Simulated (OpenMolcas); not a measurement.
# doublet [Li2]+: a chain of runs

Aim: a series of 9 runs (ROHF/6-31G, CASSCF(1,8)/6-31G, CASPT2(1,8)/6-31G, CASPT2[IPEA 0](1,8)/6-31G, SC-NEVPT2(1,8)/6-31G, PC-NEVPT2(1,8)/6-31G, MC-PDFT[tPBE](1,8)/6-31G, MRCI(1,8)/6-31G, and more) of doublet [Li2]+. 

The calculation is run with OpenMolcas 26.06.

**Experimental background.**

Li₂ (dilithium), free molecule: measured properties

In its X ¹Σg⁺ ground state, gas-phase Li₂ is held together by a single long, weak σ bond formed mainly from the two 2s electrons, and the values that follow, all from reference works, describe that bond and the response of its electrons.

The equilibrium bond length is given as 2.673 Å [10], 2.672 Å [7] and 2.67 Å [9], from spectroscopy. The rotational constant Bₑ is 0.6726 cm⁻¹ [10] or 0.672 cm⁻¹ [9], and a further work gives B as 0.67 cm⁻¹ [11]. Taken with the bond length, these constants correspond to ⁷Li₂; for ⁶Li₂ the same bond length would give a Bₑ about 17% larger.

The harmonic stretching wavenumber is 351.4 cm⁻¹ [9] or, rounded, 351 cm⁻¹ [8]. The 351.3 cm⁻¹ given for the Li–Li stretch [7] is also the harmonic constant, not the observed fundamental, and matches these. The harmonic constant is the one to set beside a calculated harmonic frequency, with the mass of ⁷Li used for both atoms.

The weakness of the bond shows in its dissociation energy. Spectroscopic data give D₀, counted from the ground vibrational level, as 8342 cm⁻¹ [5], or about 100 kJ/mol. Another compiled value is 101.0 ± 1.2 kJ/mol [6], and a third, 105 kJ/mol [4], is somewhat above the usual D₀. For comparison with calculation, D₀ is the best defined of the three, but it already includes the zero-point energy: the depth of the potential well, Dₑ, is larger by about 2 kJ/mol.

Removing one electron from the dimer takes 5.1127 ± 0.0003 eV [2], in agreement with a compiled 5.11 eV [1]. A lower figure of 4.96 eV [3] is an old value, about 0.15 eV below the other two, and is not a sound reference.

The diffuse bonding electrons also make the molecule highly polarizable. The average static dipole polarizability is 34 × 10⁻²⁴ cm³ [12], an older value, to be compared with one third of the trace of the calculated tensor.

Sources

[1] a printed reference work, on ionic radii, ionisation potentials and electron affinities
[2] a printed reference work, on gas-phase ionization energies and ion heats of formation
[3] a printed reference work, on Hartree-Fock wave functions of diatomic molecules
[4] a printed reference work, on bond dissociation and ionization energies of small molecules
[5] a printed reference work, on spectroscopic constants of ground-state diatomic molecules
[6] a printed reference work, on dissociation energies of small intermetallic molecules
[7] a printed reference work, on molecular spectroscopy data for small molecules
[8] a printed reference work, on vibrational spectra of diatomic molecules
[9] a printed reference work, on molecular orbitals and spectroscopic parameters of dimers
[10] a printed reference work, on spectroscopic constants of diatomic molecules
[11] a printed reference work, on rotational energy levels and spectroscopy of linear molecules
[12] a printed reference work, on average electric dipole polarizabilities of molecules

This is context; the session makes no direct comparison.

### 1 The structure to begin with

[Li2]+ has 2 atoms, charge +1, and is taken as a doublet. SMILES of the parent species: `[Li][Li]`. The bond length is the one measured for the parent species. That shape belongs to the parent species and isn't relaxed for this state.

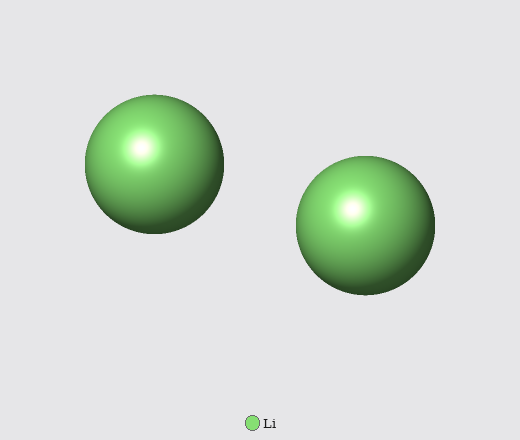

The structure, seen from a chosen angle (lithium green).

### 2 The energy at ROHF/6-31G (run 1)

step1.inp

```
>>> EXPORT MOLCAS_PRINT=2
&gateway
baslib
$CurrDir
coord
2
angstrom
Li       0.000000       0.000000       0.000000
Li       0.000000       0.000000       2.672900
basis
6-31G
group
NoSym
&seward
&scf
uhf
charge
1
spin
2
prorbitals
1 1
&rasscf
fileorb
$Project.UnaOrb
spin
2
nactel
1 0 0
inactive
2
ras2
1
outorbitals
Canonical
orblisting
Nothing
```

The basis set 6-31G is read from a file made from the Basis Set Exchange's data (not shown).

Started as:

```console
export MOLCAS_MEM=1860
pymolcas step1.inp > step1.log
```

What it wrote, cut to the lines that bear on the results:

```text
--- Start Module: gateway ---
[...]
--- Stop Module: gateway /rc=_RC_ALL_IS_WELL_ ---
[...]
      Basis functions           18
[...]
--- Start Module: scf ---
[...]
       Convergence after  12 Iterations
[...]
::    Total SCF energy                                -14.7055942941
[...]
      Total spin, S                                     0.5000013700
[...]
--- Stop Module: scf /rc=_RC_ALL_IS_WELL_ ---
--- Start Module: rasscf ---
[...]
      Number of active orbitals                  1
[...]
      Spin quantum number                      0.5
[...]
      Active orbitals                            1
[...]
      Number of CSFs                             1
[...]
      Number of root(s) required                 1
[...]
      Convergence after  4 iterations
[...]
      printout of CI-coefficients larger than  0.05 for root  1
      energy=     -14.705591
      conf/sym  1     Coeff  Weight
             1  u   1.00000 1.00000
      Natural orbitals and occupation numbers for root  1
      sym 1:   1.000000
      ************************************************************************************************************************
      *                                                    Final results                                                     *
[...]
::    RASSCF root number  1 Total energy:    -14.70559119
[...]
      Total electronic charge=    5.000000
      Total            charge=    1.000000
[...]
      Dipole Moment (debye):
      Origin of the operator (angstrom)=    0.0000    0.0000    1.3364
                   X=  4.1143E-16               Y= -4.2965E-17               Z=  1.9573E-14           Total=  1.9577E-14
      Center of Charge (angstrom)
[...]
--- Stop Module: rasscf /rc=_RC_ALL_IS_WELL_ ---
[...]
```

It took 2.9 s on 1 thread of Intel Xeon Platinum 8259CL at 2.50GHz (Skylake/Cascade Lake), shared host; peak memory 0.37 GiB.

### 3 A single-point energy at CASSCF(1,8)/6-31G (run 2)

step2.inp

```
* Li2 CASSCF
>>> EXPORT MOLCAS_PRINT=2
&GATEWAY
BASLIB=$CurrDir
COORD
2
angstrom
Li       0.000000       0.000000       0.000000
Li       0.000000       0.000000       2.672900
BASIS=6-31G
GROUP=NoSym
&SEWARD
&RASSCF
FILEORB=$CurrDir/step1.RasOrb
SPIN=2
NACTEL=1 0 0
INACTIVE=2
RAS2=8
ORBLISTING=Nothing
ORBAPPEAR=Compact
```

The basis set 6-31G is read from a file made from the Basis Set Exchange's data (not shown).

Started as:

```console
export MOLCAS_MEM=1860
pymolcas step2.inp > step2.log
```

What it wrote, cut to the lines that bear on the results:

```text
--- Start Module: gateway ---
[...]
--- Stop Module: gateway /rc=_RC_ALL_IS_WELL_ ---
--- Start Module: seward ---
[...]
      Basis functions           18
--- Stop Module: seward /rc=_RC_ALL_IS_WELL_ ---
--- Start Module: rasscf ---
[...]
      Number of active orbitals                  8
[...]
      Spin quantum number                      0.5
[...]
      Active orbitals                            8
[...]
      Number of CSFs                             8
[...]
      Number of root(s) required                 1
[...]
 ###    WARNING: Problems in orbital optimization.                           ###
 ###############################################################################
  Warning: In symmetry  1, orbital p=   4 has diagonal density matrix element D(p,p) close to zero. D(p,p)=  1.396229E-29
[...]
 ###    WARNING: Problems in orbital optimization.                           ###
 ###############################################################################
  Warning: In symmetry  1, orbital p=   4 has diagonal density matrix element D(p,p) close to zero. D(p,p)=  3.400948E-29
[...]
      Convergence after  4 iterations
[...]
      printout of CI-coefficients larger than  0.05 for root  1
      energy=     -14.705591
      conf/sym  11111111     Coeff  Weight
             1  u0000000   1.00000 1.00000
      Natural orbitals and occupation numbers for root  1
      sym 1:   1.000000   0.000000   0.000000   0.000000   0.000000   0.000000   0.000000   0.000000
      ************************************************************************************************************************
      *                                                    Final results                                                     *
[...]
::    RASSCF root number  1 Total energy:    -14.70559119
[...]
      Total electronic charge=    5.000000
      Total            charge=    1.000000
[...]
      Dipole Moment (debye):
      Origin of the operator (angstrom)=    0.0000    0.0000    1.3364
                   X=  4.1143E-16               Y= -4.2964E-17               Z= -6.8555E-14           Total=  6.8556E-14
      Center of Charge (angstrom)
[...]
--- Stop Module: rasscf /rc=_RC_ALL_IS_WELL_ ---
[...]
```

Run time: 2.2 s. Hardware: 1 thread of Intel Xeon Platinum 8259CL at 2.50GHz (Skylake/Cascade Lake), shared host; peak memory 0.37 GiB.

### 4 A single-point energy at CASPT2(1,8)/6-31G (run 3)

step3.input

```
* Li2 CASPT2

&GATEWAY
 BasLib = $CurrDir
 Coord
 2
 angstrom
 Li       0.000000       0.000000       0.000000
 Li       0.000000       0.000000       2.672900
 Basis = 6-31G
 Group = NoSym

&SEWARD

&RASSCF
 FileOrb = $CurrDir/step2.RasOrb
 Spin = 2
 Nactel = 1 0 0
 Inactive = 2
 Ras2 = 8
 OrbListing = Nothing
 OrbAppear = Compact

&CASPT2
 IPEA = 0.25
 Imaginary = 0.1
 Frozen = 0
```

The basis set 6-31G is read from a file made from the Basis Set Exchange's data (not shown).

Started as:

```console
export MOLCAS_MEM=1860
pymolcas step3.input > step3.log
```

What it wrote, cut to the lines that bear on the results:

```text
--- Start Module: gateway ---
[...]
--- Stop Module: gateway /rc=_RC_ALL_IS_WELL_ ---
[...]
      Basis functions           18
[...]
--- Start Module: rasscf ---
[...]
      Number of active orbitals                  8
[...]
      Spin quantum number                      0.5
[...]
      Active orbitals                            8
[...]
      Number of CSFs                             8
[...]
      Number of root(s) required                 1
[...]
 ###    WARNING: Problems in orbital optimization.                           ###
 ###############################################################################
  Warning: In symmetry  1, orbital p=   4 has diagonal density matrix element D(p,p) close to zero. D(p,p)=  1.732306E-30
[...]
 ###    WARNING: Problems in orbital optimization.                           ###
 ###############################################################################
  Warning: In symmetry  1, orbital p=   4 has diagonal density matrix element D(p,p) close to zero. D(p,p)=  1.458340E-29
[...]
      Convergence after  4 iterations
[...]
      printout of CI-coefficients larger than  0.05 for root  1
      energy=     -14.705591
      conf/sym  11111111     Coeff  Weight
             1  u0000000   1.00000 1.00000
      Natural orbitals and occupation numbers for root  1
      sym 1:   1.000000   0.000000   0.000000   0.000000   0.000000   0.000000   0.000000   0.000000
      ************************************************************************************************************************
      *                                                    Final results                                                     *
[...]
::    RASSCF root number  1 Total energy:    -14.70559119
[...]
      Total electronic charge=    5.000000
      Total            charge=    1.000000
[...]
      Dipole Moment (debye):
      Origin of the operator (angstrom)=    0.0000    0.0000    1.3364
                   X=  4.1143E-16               Y= -4.2964E-17               Z= -6.6138E-17           Total=  4.1892E-16
      Center of Charge (angstrom)
[...]
--- Stop Module: rasscf /rc=_RC_ALL_IS_WELL_ ---
--- Start Module: caspt2 ---
[...]
      E2 (Variational):          -0.0005565935
      Total energy:             -14.7061477791
[...]
      Reference weight:           0.99987
[...]
::    CASPT2 Root  1     Total energy:    -14.70614778
[...]
--- Stop Module: caspt2 /rc=_RC_ALL_IS_WELL_ ---
[...]
```

Run time: 2.4 s. Hardware: 1 thread of Intel Xeon Platinum 8259CL at 2.50GHz (Skylake/Cascade Lake), shared host; peak memory 0.37 GiB.

Runs 4 to 8 aren't shown in full; the table further down has their settings and results.

### 5 The energy at MRACPF(1,8)/6-31G (run 9)

step9.input

```
* Li2 MR-ACPF
>>> EXPORT MOLCAS_PRINT=2

&gateway
 baslib=$CurrDir
 coord
 2
 angstrom
 Li       0.000000       0.000000       0.000000
 Li       0.000000       0.000000       2.672900
 basis=6-31G
 group=NoSym

&seward

&rasscf
 fileorb=$CurrDir/step2.RasOrb
 spin=2
 nactel=1 0 0
 inactive=2
 ras2=8
 orblisting=Nothing
 orbappear=Compact

&motra
 lumorb
 frozen=0

&guga
 electrons=5
 spin=2
 inactive=2
 active=8
 ciall=1

&mrci
 acpf
```

The basis set 6-31G is read from a file made from the Basis Set Exchange's data (not shown).

Started as:

```console
export MOLCAS_MEM=1860
pymolcas step9.input > step9.log
```

What it wrote, cut to the lines that bear on the results:

```text
--- Start Module: gateway ---
[...]
--- Stop Module: gateway /rc=_RC_ALL_IS_WELL_ ---
[...]
      Basis functions           18
[...]
      Number of active orbitals                  8
[...]
      Spin quantum number                      0.5
[...]
      Active orbitals                            8
[...]
      Number of CSFs                             8
[...]
      Number of root(s) required                 1
[...]
 ###    WARNING: Problems in orbital optimization.                           ###
 ###############################################################################
  Warning: In symmetry  1, orbital p=   4 has diagonal density matrix element D(p,p) close to zero. D(p,p)=  1.732306E-30
[...]
 ###    WARNING: Problems in orbital optimization.                           ###
 ###############################################################################
  Warning: In symmetry  1, orbital p=   4 has diagonal density matrix element D(p,p) close to zero. D(p,p)=  1.458340E-29
[...]
      Convergence after  4 iterations
[...]
      printout of CI-coefficients larger than  0.05 for root  1
      energy=     -14.705591
      conf/sym  11111111     Coeff  Weight
             1  u0000000   1.00000 1.00000
      Natural orbitals and occupation numbers for root  1
      sym 1:   1.000000   0.000000   0.000000   0.000000   0.000000   0.000000   0.000000   0.000000
      ************************************************************************************************************************
      *                                                    Final results                                                     *
[...]
::    RASSCF root number  1 Total energy:    -14.70559119
[...]
      Dipole Moment (debye):
      Origin of the operator (angstrom)=    0.0000    0.0000    1.3364
                   X=  4.1143E-16               Y= -4.2964E-17               Z= -6.6138E-17           Total=  4.1892E-16
      Center of Charge (angstrom)
[...]
--- Start Module: guga ---
[...]
--- Stop Module: guga /rc=_RC_ALL_IS_WELL_ ---
--- Start Module: mrci ---
[...]
       USE THE DEFAULT ACPF G-VALUE GFAC=  0.40000000000000002
[...]
    MR ACPF CALCULATION.
[...]
            REFERENCE CI ENERGY:   -14.70559119
[...]
        ACPF CORRELATION ENERGY:    -0.00057696
                    ACPF ENERGY:   -14.70616815
[...]
      Total electronic charge=    5.000000
      Total            charge=    1.000000
[...]
  ACPF State   1     Total energy:    -14.70616815
[...]
--- Stop Module: mrci /rc=_RC_ALL_IS_WELL_ ---
[...]
```

It took 2.5 s on 1 thread of Intel Xeon Platinum 8259CL at 2.50GHz (Skylake/Cascade Lake), shared host; peak memory 0.37 GiB.

### 6 The series

```tsv
run	level	active rule	inactive	energy (Eh)	wall time
1	ROHF/6-31G	–	–	-14.705591	2.9 s
2	CASSCF(1,8)/6-31G	full valence	2	-14.705591	2.2 s
3	CASPT2(1,8)/6-31G	full valence	2	-14.706148	2.4 s
4	CASPT2[IPEA 0](1,8)/6-31G	full valence	2	-14.706157	2.4 s
5	SC-NEVPT2(1,8)/6-31G	full valence	2	-14.706150	3.3 s
6	PC-NEVPT2(1,8)/6-31G	full valence	2	-14.706150	3.3 s
7	MC-PDFT[tPBE](1,8)/6-31G	full valence	2	-14.755844	2.7 s
8	MRCI(1,8)/6-31G	full valence	2	-14.706168	2.5 s
9	MRACPF(1,8)/6-31G	full valence	2	-14.706168	2.5 s
```

### 7 Summary of results

| quantity | value |
| --- | --- |
| run 9, MRACPF(1,8)/6-31G: total energy | -14.70617 Eh |

In words: Below the ROHF energy at the same shape and in the same basis (6-31G): CASSCF(1,8) +0.0 mEh; CASPT2(1,8) -0.6 mEh; CASPT2[IPEA 0](1,8) -0.6 mEh; SC-NEVPT2(1,8) -0.6 mEh; PC-NEVPT2(1,8) -0.6 mEh; MRCI(1,8) -0.6 mEh. Active-space methods hold only the correlation inside their space unless a perturbation or CI step follows. All runs together took 24 s, the longest 3.3 s.
